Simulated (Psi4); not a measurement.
**DSD-PBEP86/def2-TZVP (density fitting for correlation) run of GeH3Cl (chlorogermane)**

What is the vertical ionisation energy of GeH3Cl (chlorogermane) at DSD-PBEP86/def2-TZVP (density fitting for correlation)? 

The results are computed with Psi4 1.11.

1 further run of the same task is left out (set aside as unsound or not needed).

**Experimental background.**

The values here refer to the free GeH₃Cl molecule, a symmetric top of C₃ᵥ symmetry, and all are compiled values from reference works. The Ge–Cl bond length is 2.150 Å, from infrared and microwave spectroscopy of the gas [3]. The total electric dipole moment in the gas phase is 2.13 ± 0.02 D [2].

Vibrational spectroscopy of the gas gives all six fundamentals, three of species a₁ and three doubly degenerate ones of species e. The Ge–H stretches lie at 2121 cm⁻¹ (ν₁, a₁) and 2129.1 cm⁻¹ (ν₄, e) [1]. The GeH₃ deformations follow at 848 cm⁻¹ (ν₂, a₁) and 874.7 cm⁻¹ (ν₅, e), and the GeH₃ rock at 603.9 cm⁻¹ (ν₆, e) [1]. The lowest fundamental, mainly the Ge–Cl stretch, is at 423 cm⁻¹ (ν₃, a₁) [1]. The two Ge–H stretches are thus only about 8 cm⁻¹ apart, with the degenerate one higher, while the two deformations differ by about 27 cm⁻¹ in the same order.

These are observed fundamentals, and anharmonicity places the two Ge–H stretches some tens of cm⁻¹ below the corresponding harmonic frequencies, with much smaller effects expected for the Ge–Cl stretch. The compiled values suit a general check of a calculation better than a fine test.

Sources

[1] a printed reference work, on vibrational frequencies of small polyatomic molecules
[2] a printed reference work, on gas-phase electric dipole moments of inorganic molecules
[3] a printed reference work, on gas-phase molecular structures, bond lengths and angles

This is context; the session makes no direct comparison.

## 1. Starting point

GeH3Cl: 5 atoms, total charge 0, spin state singlet. As SMILES, `[Cl][GeH3]`. Geometry: relaxed at PBE0-D4/def2-TZVP.

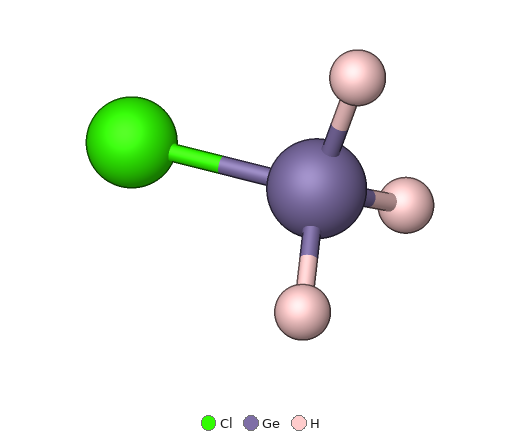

The structure, seen from a chosen angle (chlorine green, germanium purple, hydrogen pink).

## 2. A single-point energy at DSD-PBEP86/def2-TZVP (density fitting for correlation)

File input.json:

```json
{
  "schema_name": "qcschema_input",
  "schema_version": 1,
  "molecule": {
    "schema_name": "qcschema_molecule",
    "schema_version": 2,
    "symbols": ["Cl", "Ge", "H", "H", "H"],
    "geometry": [-3.54474826, -0.04743213, 1.21188136, 0.30575769, -0.02626719, -0.1145174, 0.30311207, 1.24003828, -2.71761514, 1.16974047, -2.78488939, -0.26569549, 1.86043537, 1.47946658, 1.80790098],
    "molecular_charge": 0,
    "molecular_multiplicity": 1,
    "fix_symmetry": "c1",
    "fix_com": true,
    "fix_orientation": true
  },
  "driver": "energy",
  "model": {
    "method": "dsd-pbep86",
    "basis": "def2-TZVP"
  },
  "keywords": {
    "puream": true,
    "e_convergence": 1e-09,
    "d_convergence": 1e-08,
    "scf_type": "pk",
    "dft_radial_points": 99,
    "dft_spherical_points": 590,
    "num_frozen_docc": 14
  }
}
```

Launch:

```console
psi4 --qcschema input.json -n 1 --memory 1600MB
```

stdout:

```text
[...]
  Running in c1 symmetry.
[...]
  Nuclear repulsion =  176.393822154375727
[...]
  Multiplicity = 1
[...]
  Nalpha       = 26
  Nbeta        = 26
[...]
    Number of basis functions: 103
[...]
   @RKS iter   1: -2536.30548568577251   -2.36159e+00   2.77666e-02 ADIIS/DIIS
[...]
   @RKS iter  11: -2537.68024660988522   -5.45697e-12   3.89840e-09 DIIS
[...]
    Orbital Energies [Eh]
    ---------------------
    Doubly Occupied:
       1A   -402.999506     2A   -103.662276     3A    -51.350936
       4A    -45.583091     5A    -45.581911     6A    -45.581910
       7A    -10.167653     8A     -7.732300     9A     -7.729525
      10A     -7.729525    11A     -6.887669    12A     -4.931673
      13A     -4.928261    14A     -4.928260    15A     -1.526716
      16A     -1.523729    17A     -1.523729    18A     -1.519346
      19A     -1.519346    20A     -0.992328    21A     -0.686769
      22A     -0.474782    23A     -0.474772    24A     -0.466749
      25A     -0.401700    26A     -0.401695
[...]
  @RKS Final Energy: -2537.68024660988522
   => Energetics <=
    Nuclear Repulsion Energy =            176.3938221543757265
    One-Electron Energy =               -3883.9260759934932139
    Two-Electron Energy =                1200.5891453656906833
    DFT Exchange-Correlation Energy =     -30.7371381364587215
    Empirical Dispersion Energy =           0.0000000000000000
    VV10 Nonlocal Energy =                  0.0000000000000000
    Total Energy =                      -2537.6802466098856712
[...]
 Multipole Moments:
 ------------------------------------------------------------------------------------
     Multipole            Electronic (a.u.)      Nuclear  (a.u.)        Total (a.u.)
 ------------------------------------------------------------------------------------
 L = 1.  Multiply by 2.5417464519 to convert [e a0] to [Debye]
 Dipole X            :         47.9236920          -47.1431864            0.7805056
 Dipole Y            :          1.7165355           -1.7122808            0.0042546
 Dipole Z            :        -16.0309656           15.7620167           -0.2689489
 Magnitude           :                                                    0.8255547
[...]
```

The result, in JSON:

```text
{
 "driver": "energy",
 "model": {
  "method": "dsd-pbep86",
  "basis": "def2-TZVP"
 },
 "success": true,
 "return_result": -2537.9121268539325,
 "properties": {
  "calcinfo_nbasis": 103,
  "calcinfo_nmo": 103,
  "calcinfo_nalpha": 26,
  "calcinfo_nbeta": 26,
  "calcinfo_natom": 5,
  "nuclear_repulsion_energy": 176.39382215437573,
  "return_energy": -2537.9121268539325,
  "scf_one_electron_energy": -3883.926075993493,
  "scf_two_electron_energy": 1200.5891453656907,
  "scf_xc_energy": -30.73713813645872,
  "scf_dipole_moment": [0.7805056130223136, 0.004254630081268029, -0.26894893130809727],
  "scf_total_energy": -2537.680246609885,
  "scf_iterations": 11
 }
}
```

Wall time 16 s (1 thread of AMD EPYC 7R43 (Zen 3), shared host); peak memory 0.7 GiB.

## 3. The doublet cation, same level

File clgeh3.xyz:

```xyz
5
ClGeH3
Cl    -1.875800    -0.025100     0.641300
Ge     0.161800    -0.013900    -0.060600
H      0.160400     0.656200    -1.438100
H      0.619000    -1.473700    -0.140600
H      0.984500     0.782900     0.956700
```

File clgeh3.py:

```python
import psi4

psi4.set_memory('1600 MB')
psi4.set_num_threads(1)
psi4.core.set_output_file('psi4.out', False)

with open('clgeh3.xyz') as f:
    atoms = ''.join(f.readlines()[2:])
geom = psi4.geometry('1 2\n' + atoms + 'symmetry c1')

psi4.set_options({
    'basis': 'def2-TZVP',
    'reference': 'uks',
    'puream': True,
    'e_convergence': 1e-09,
    'd_convergence': 1e-08,
    'scf_type': 'pk',
    'dft_radial_points': 99,
    'dft_spherical_points': 590,
    'num_frozen_docc': 14,
    'maxiter': 100,
})

e = psi4.energy('dsd-pbep86', molecule=geom)
print('E =', round(e, 9))
```

Launch:

```console
python clgeh3.py
```

psi4.out:

```text
[...]
  Running in c1 symmetry.
[...]
  Nuclear repulsion =  176.393821920947829
[...]
  Multiplicity = 2
[...]
  Nalpha       = 26
  Nbeta        = 25
[...]
    Number of basis functions: 103
[...]
   @UKS iter   1: -2535.88807871239896   -1.94418e+00   2.77837e-02 DIIS/ADIIS
[...]
   @UKS iter  17: -2537.27644848876616   -2.54659e-11   8.38092e-09 DIIS
[...]
   @S^2 Observed:                7.613460901E-01
[...]
    Orbital Energies [Eh]
    ---------------------
    Alpha Occupied:
       1A   -403.224606     2A   -104.041211     3A    -51.577213
       4A    -45.809874     5A    -45.807791     6A    -45.807430
       7A    -10.542082     8A     -8.122453     9A     -8.101656
      10A     -8.099083    11A     -7.113631    12A     -5.159694
      13A     -5.153244    14A     -5.152172    15A     -1.755694
      16A     -1.750646    17A     -1.749405    18A     -1.742947
      19A     -1.742928    20A     -1.359623    21A     -0.929275
      22A     -0.821702    23A     -0.764056    24A     -0.760227
      25A     -0.669632    26A     -0.651619
    Alpha Virtual:
[...]
  @UKS Final Energy: -2537.27644848876616
   => Energetics <=
    Nuclear Repulsion Energy =            176.3938219209478291
    One-Electron Energy =               -3870.0200625050802046
    Two-Electron Energy =                1186.9897491911963243
    DFT Exchange-Correlation Energy =     -30.6399570958294696
    Empirical Dispersion Energy =           0.0000000000000000
    VV10 Nonlocal Energy =                  0.0000000000000000
    Total Energy =                      -2537.2764484887661638
[...]
 Multipole Moments:
 ------------------------------------------------------------------------------------
     Multipole            Electronic (a.u.)      Nuclear  (a.u.)        Total (a.u.)
 ------------------------------------------------------------------------------------
 L = 1.  Multiply by 2.5417464519 to convert [e a0] to [Debye]
 Dipole X            :          1.2092650           -1.6106042           -0.4013393
 Dipole Y            :          0.0385677           -0.0087801            0.0297876
 Dipole Z            :         -0.3500651            0.5550220            0.2049568
 Magnitude           :                                                    0.4516280
[...]
```

The script printed:

```text
E = -2537.490843523
```

It took 33 s on 1 thread of AMD EPYC 7R43 (Zen 3), shared host; peak memory 0.69 GiB.

## 4. What came out

At DSD-PBEP86/def2-TZVP (density fitting for correlation), 14 core orbitals frozen:

| quantity | value |
| --- | --- |
| singlet GeH3Cl: total energy | -2537.91213 Eh |
| singlet GeH3Cl: HOMO energy (SCF part's orbitals) | -10.93 eV |
| singlet GeH3Cl: LUMO energy (SCF part's orbitals) | 1.73 eV |
| singlet GeH3Cl: HOMO–LUMO gap (SCF part's orbitals) | 12.66 eV |
| doublet cation: total energy | -2537.49084 Eh |
| doublet cation: HOMO energy (SCF part's orbitals) (highest over α and β) | -17.52 eV |
| doublet cation: LUMO energy (SCF part's orbitals) (lowest over α and β) | -11.01 eV |
| doublet cation: ⟨S²⟩ | 0.761 |
| vertical ionisation energy (to the doublet cation) | 11.464 eV |

**Reading.** Removing an electron at fixed nuclei costs 11.46 eV (1106 kJ/mol). −ε(HOMO) before ionisation, 10.93 eV, is 0.53 eV below this ionisation energy.
